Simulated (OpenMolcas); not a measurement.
# One shape, several levels: doublet [SiH2]+

Aim: a comparison of 4 runs (ROHF/pcseg-0, UHF/pcseg-0, UB3LYP/pcseg-0, ROMP2/pcseg-0) of doublet [SiH2]+. 

The calculation is run with OpenMolcas 26.06.

1 further run of the same task is left out (set aside as unsound or not needed).

**What is known from experiment.**

Silylene is a bent molecule with a singlet ground state, in which silicon keeps a lone pair of largely s character and binds the two hydrogens mainly through its p orbitals, so that the H–Si–H angle lies close to a right angle. Reference works give this angle as 92.5° [1] and, for the effective r₀ structure, 92.1° [4]; the Si–H bond length is given as 0.1516 nm [1].

The compiled rotational constants of the ground vibrational level are A₀ = 8.096 cm⁻¹, B₀ = 7.021 cm⁻¹ and C₀ = 3.700 cm⁻¹ [4]. Zero-point motion lowers them slightly, by roughly 2% or less, from the constants of the static equilibrium geometry.

The lone pair also governs the lowest singlet excitation, Ã ¹B₁ ← X̃¹A₁, which promotes one of its electrons into the empty out-of-plane p orbital. Laser-induced fluorescence in silane or disilane plasmas uses excitation at 580 nm [5]. This wavelength pumps a single vibronic band, and is neither an absorption maximum nor a vertical excitation energy.

For the energy of forming the molecule from the elements, a reference work gives an enthalpy of 273 ± 2 kJ/mol for the singlet at 298 K [3]. Older compiled values are lower: kinetic work is quoted at 243, 248, 254 ± 5 and 256 ± 5 kJ/mol [1], and another compilation gives 245.2 ± 15 kJ/mol at 298 K [2]. Later work supports a value near 273 kJ/mol, which is therefore the one to set beside a calculation. The comparison requires the singlet state, since the triplet lies well above it. As compiled figures, these values suit a general check of structure and energetics better than a fine test of method.

Sources

[1] a printed reference work, on structures and heats of formation of silylenes
[2] a printed reference work, on heats of formation of free radicals
[3] a printed reference work, on enthalpies of formation of free radicals
[4] a printed reference work, on rotational constants and geometry of small molecules
[5] a printed reference work, on laser-induced fluorescence detection of plasma species

This is context; the session makes no direct comparison.

**1. Starting point**

[SiH2]+: 3 atoms, total charge +1, spin state doublet. SMILES of the parent species: `[SiH2]`. The coordinates come from a PBE0-D4/def2-TZVP relaxation. That shape belongs to the parent species and isn't relaxed for this state.

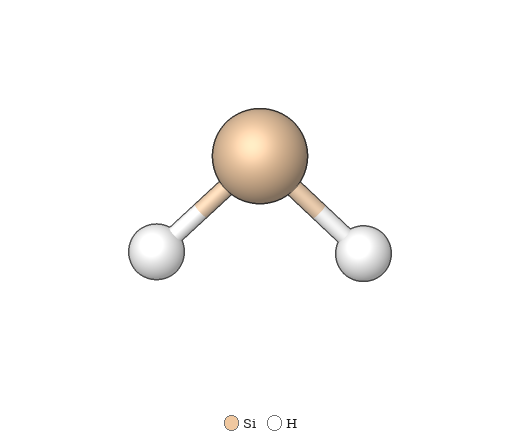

Viewed from a chosen angle; silicon light orange, hydrogen white.

**2. The energy at ROHF/pcseg-0 (run 1)**

The input, step1.inp:

```
>>> EXPORT MOLCAS_PRINT=2

&GATEWAY
  BasLib
  $CurrDir
  BasisSet
  Si.pcseg-0....
  Si1 -0.491200 0.468600 -0.213600 angstrom
  End of Basis
  BasisSet
  H.pcseg-0....
  H2 0.840300 0.578600 0.522500 angstrom
  H3 -0.349100 -1.047200 -0.308900 angstrom
  End of Basis

&SEWARD

&SCF
  UHF
  Charge
  1
  Spin
  2
  PrOrbitals
  1 1

&RASSCF
  FileOrb
  $Project.UnaOrb
  Spin
  2
  Nactel
  1 0 0
  Inactive
  7
  Ras2
  1
  OutOrbitals
  Canonical
  OrbListing
  Nothing
```

The basis set pcseg-0 is read from a file made from the Basis Set Exchange's data (not shown).

Started as:

```console
$ export MOLCAS_MEM=1860
$ pymolcas step1.inp > step1.log
```

The log of the run:

```text
--- Start Module: gateway ---
[...]
--- Stop Module: gateway /rc=_RC_ALL_IS_WELL_ ---
[...]
      Basis functions           17
[...]
--- Start Module: scf ---
[...]
       Convergence after  13 Iterations
[...]
::    Total SCF energy                               -289.3094112808
[...]
      Total spin, S                                     0.5014757090
[...]
--- Stop Module: scf /rc=_RC_ALL_IS_WELL_ ---
--- Start Module: rasscf ---
[...]
      Number of active orbitals                  1
[...]
      Spin quantum number                      0.5
[...]
      Active orbitals                            1
[...]
      Number of CSFs                             1
[...]
      Number of root(s) required                 1
[...]
      Convergence after  7 iterations
[...]
      printout of CI-coefficients larger than  0.05 for root  1
      energy=    -289.308570
      conf/sym  1     Coeff  Weight
             1  u   1.00000 1.00000
      Natural orbitals and occupation numbers for root  1
      sym 1:   1.000000
      ************************************************************************************************************************
      *                                                    Final results                                                     *
[...]
::    RASSCF root number  1 Total energy:   -289.30857005
[...]
      Total electronic charge=   15.000000
      Total            charge=    1.000000
[...]
      Dipole Moment (debye):
      Origin of the operator (angstrom)=   -0.4417    0.4214   -0.1921
                   X= -2.4907E-01               Y=  2.3763E-01               Z= -1.0831E-01           Total=  3.6088E-01
      Center of Charge (angstrom)
[...]
--- Stop Module: rasscf /rc=_RC_ALL_IS_WELL_ ---
[...]
```

Run time: 1.7 s. Hardware: 1 thread of Intel Xeon 6975P-C (Granite Rapids), shared host; peak memory 0.37 GiB.

**3. The energy at UHF/pcseg-0 (run 2)**

The input, run.input:

```
&gateway
baslib = $CurrDir
basisset
Si.pcseg-0....
Si1 -0.491200 0.468600 -0.213600 angstrom
End of Basis
basisset
H.pcseg-0....
H2 0.840300 0.578600 0.522500 angstrom
H3 -0.349100 -1.047200 -0.308900 angstrom
End of Basis
&seward
&scf
uhf
charge = 1
spin = 2
thresholds = 1e-10 1e-07 1e-07 1e-05
prorbitals = 1 1
```

The basis set pcseg-0 is read from a file made from the Basis Set Exchange's data (not shown).

Started as:

```console
$ export MOLCAS_MEM=1860
$ pymolcas run.input > run.log
```

The log of the run:

```text
--- Start Module: gateway ---
[...]
--- Stop Module: gateway /rc=_RC_ALL_IS_WELL_ ---
--- Start Module: seward ---
[...]
      Basis functions           17
--- Stop Module: seward /rc=_RC_ALL_IS_WELL_ ---
--- Start Module: scf ---
[...]
       Convergence after  15 Iterations
[...]
::    Total SCF energy                               -289.3094112808
[...]
      Total spin, S                                     0.5014757326
[...]
      Total electronic charge=   15.000000
      Total            charge=    1.000000
[...]
      Dipole Moment (debye):
      Origin of the operator (angstrom)=   -0.4417    0.4214   -0.1921
                   X= -2.5003E-01               Y=  2.3854E-01               Z= -1.0872E-01           Total=  3.6226E-01
      Center of Charge (angstrom)
[...]
--- Stop Module: scf /rc=_RC_ALL_IS_WELL_ ---
[...]
```

Run time: 1.2 s. Hardware: 1 thread of Intel Xeon 6975P-C (Granite Rapids), shared host; peak memory 0.37 GiB.

**4. A single-point energy at UB3LYP/pcseg-0 (run 3)**

The input, run.input:

```
&GATEWAY
 BasLib=$CurrDir
 BasisSet
 Si.pcseg-0....
 Si1 -0.491200 0.468600 -0.213600 angstrom
 End of Basis
 BasisSet
 H.pcseg-0....
 H2 0.840300 0.578600 0.522500 angstrom
 H3 -0.349100 -1.047200 -0.308900 angstrom
 End of Basis

&SEWARD
 GridInput
 Grid=UltraFine
 End of Grid

&SCF
 UHF
 Charge=1
 Spin=2
 KSDFT=B3LYP
 Thresholds=1e-10 1e-07 1e-07 1e-05
 PrOrbitals=1 1
```

The basis set pcseg-0 is read from a file made from the Basis Set Exchange's data (not shown).

Started as:

```console
$ export MOLCAS_MEM=1860
$ pymolcas run.input > run.log
```

The log of the run:

```text
--- Start Module: gateway ---
[...]
--- Stop Module: gateway /rc=_RC_ALL_IS_WELL_ ---
--- Start Module: seward ---
[...]
      Basis functions           17
--- Stop Module: seward /rc=_RC_ALL_IS_WELL_ ---
--- Start Module: scf ---
[...]
       Convergence after  14 Iterations
[...]
::    Total KS-DFT energy                            -289.9253377654
[...]
      Total spin, S                                     0.5005711451
[...]
      Total electronic charge=   15.000000
      Total            charge=    1.000000
[...]
      Dipole Moment (debye):
      Origin of the operator (angstrom)=   -0.4417    0.4214   -0.1921
                   X= -3.2514E-02               Y=  3.1037E-02               Z= -1.4137E-02           Total=  4.7120E-02
      Center of Charge (angstrom)
[...]
--- Stop Module: scf /rc=_RC_ALL_IS_WELL_ ---
[...]
```

Wall time 3.9 s (1 thread of Intel Xeon 6975P-C (Granite Rapids), shared host); peak memory 0.37 GiB.

**5. The energy at ROMP2/pcseg-0 (run 4)**

The input, run.inp:

```
>>> EXPORT MOLCAS_PRINT=2
&GATEWAY
BasLib = $CurrDir
BasisSet
Si.pcseg-0....
Si1 -0.491200 0.468600 -0.213600 angstrom
End of Basis
BasisSet
H.pcseg-0....
H2 0.840300 0.578600 0.522500 angstrom
H3 -0.349100 -1.047200 -0.308900 angstrom
End of Basis
&SEWARD
&SCF
UHF
Charge = 1
Spin = 2
Thresholds = 1e-10 1e-07 1e-07 1e-05
PrOrbitals = 1 1
&RASSCF
FileOrb = $Project.UnaOrb
Spin = 2
Nactel = 1 0 0
Inactive = 7
Ras2 = 1
OutOrbitals = Canonical
OrbListing = Nothing
&CASPT2
IPEA = 0.0
Frozen = 5
```

The basis set pcseg-0 is read from a file made from the Basis Set Exchange's data (not shown).

Started as:

```console
$ export MOLCAS_MEM=1860
$ pymolcas run.inp > run.log
```

The log of the run:

```text
--- Start Module: gateway ---
[...]
--- Stop Module: gateway /rc=_RC_ALL_IS_WELL_ ---
[...]
      Basis functions           17
[...]
       Convergence after  15 Iterations
[...]
::    Total SCF energy                               -289.3094112808
[...]
      Total spin, S                                     0.5014757326
[...]
--- Start Module: rasscf ---
[...]
      Number of active orbitals                  1
[...]
      Spin quantum number                      0.5
[...]
      Active orbitals                            1
[...]
      Number of CSFs                             1
[...]
      Number of root(s) required                 1
[...]
      Convergence after  7 iterations
[...]
      printout of CI-coefficients larger than  0.05 for root  1
      energy=    -289.308570
      conf/sym  1     Coeff  Weight
             1  u   1.00000 1.00000
      Natural orbitals and occupation numbers for root  1
      sym 1:   1.000000
      ************************************************************************************************************************
      *                                                    Final results                                                     *
[...]
::    RASSCF root number  1 Total energy:   -289.30857005
[...]
      Total electronic charge=   15.000000
      Total            charge=    1.000000
[...]
      Dipole Moment (debye):
      Origin of the operator (angstrom)=   -0.4417    0.4214   -0.1921
                   X= -2.4907E-01               Y=  2.3763E-01               Z= -1.0831E-01           Total=  3.6088E-01
      Center of Charge (angstrom)
[...]
--- Stop Module: rasscf /rc=_RC_ALL_IS_WELL_ ---
--- Start Module: caspt2 ---
[...]
      E2 (Variational):          -0.0392726414
      Total energy:            -289.3478426940
[...]
      Reference weight:           0.97792
[...]
::    CASPT2 Root  1     Total energy:   -289.34784269
[...]
```

Wall time 1.6 s (1 thread of Intel Xeon 6975P-C (Granite Rapids), shared host); peak memory 0.37 GiB.

**6. Overview of the runs**

| run | level | SCF convergence threshold | integration grid | energy (Eh) | wall time |
| --- | --- | --- | --- | --- | --- |
| 1 | ROHF/pcseg-0 | – | – | -289.308570 | 1.7 s |
| 2 | UHF/pcseg-0 | 1e-10 | – | -289.309411 | 1.2 s |
| 3 | UB3LYP/pcseg-0 | 1e-10 | UltraFine | -289.925338 | 3.9 s |
| 4 | ROMP2/pcseg-0 | 1e-10 | – | -289.347843 | 1.6 s |

**7. Results**

| quantity | value |
| --- | --- |
| run 4: total energy | -289.34784 Eh |

All runs together took 8.5 s, the longest 3.9 s.
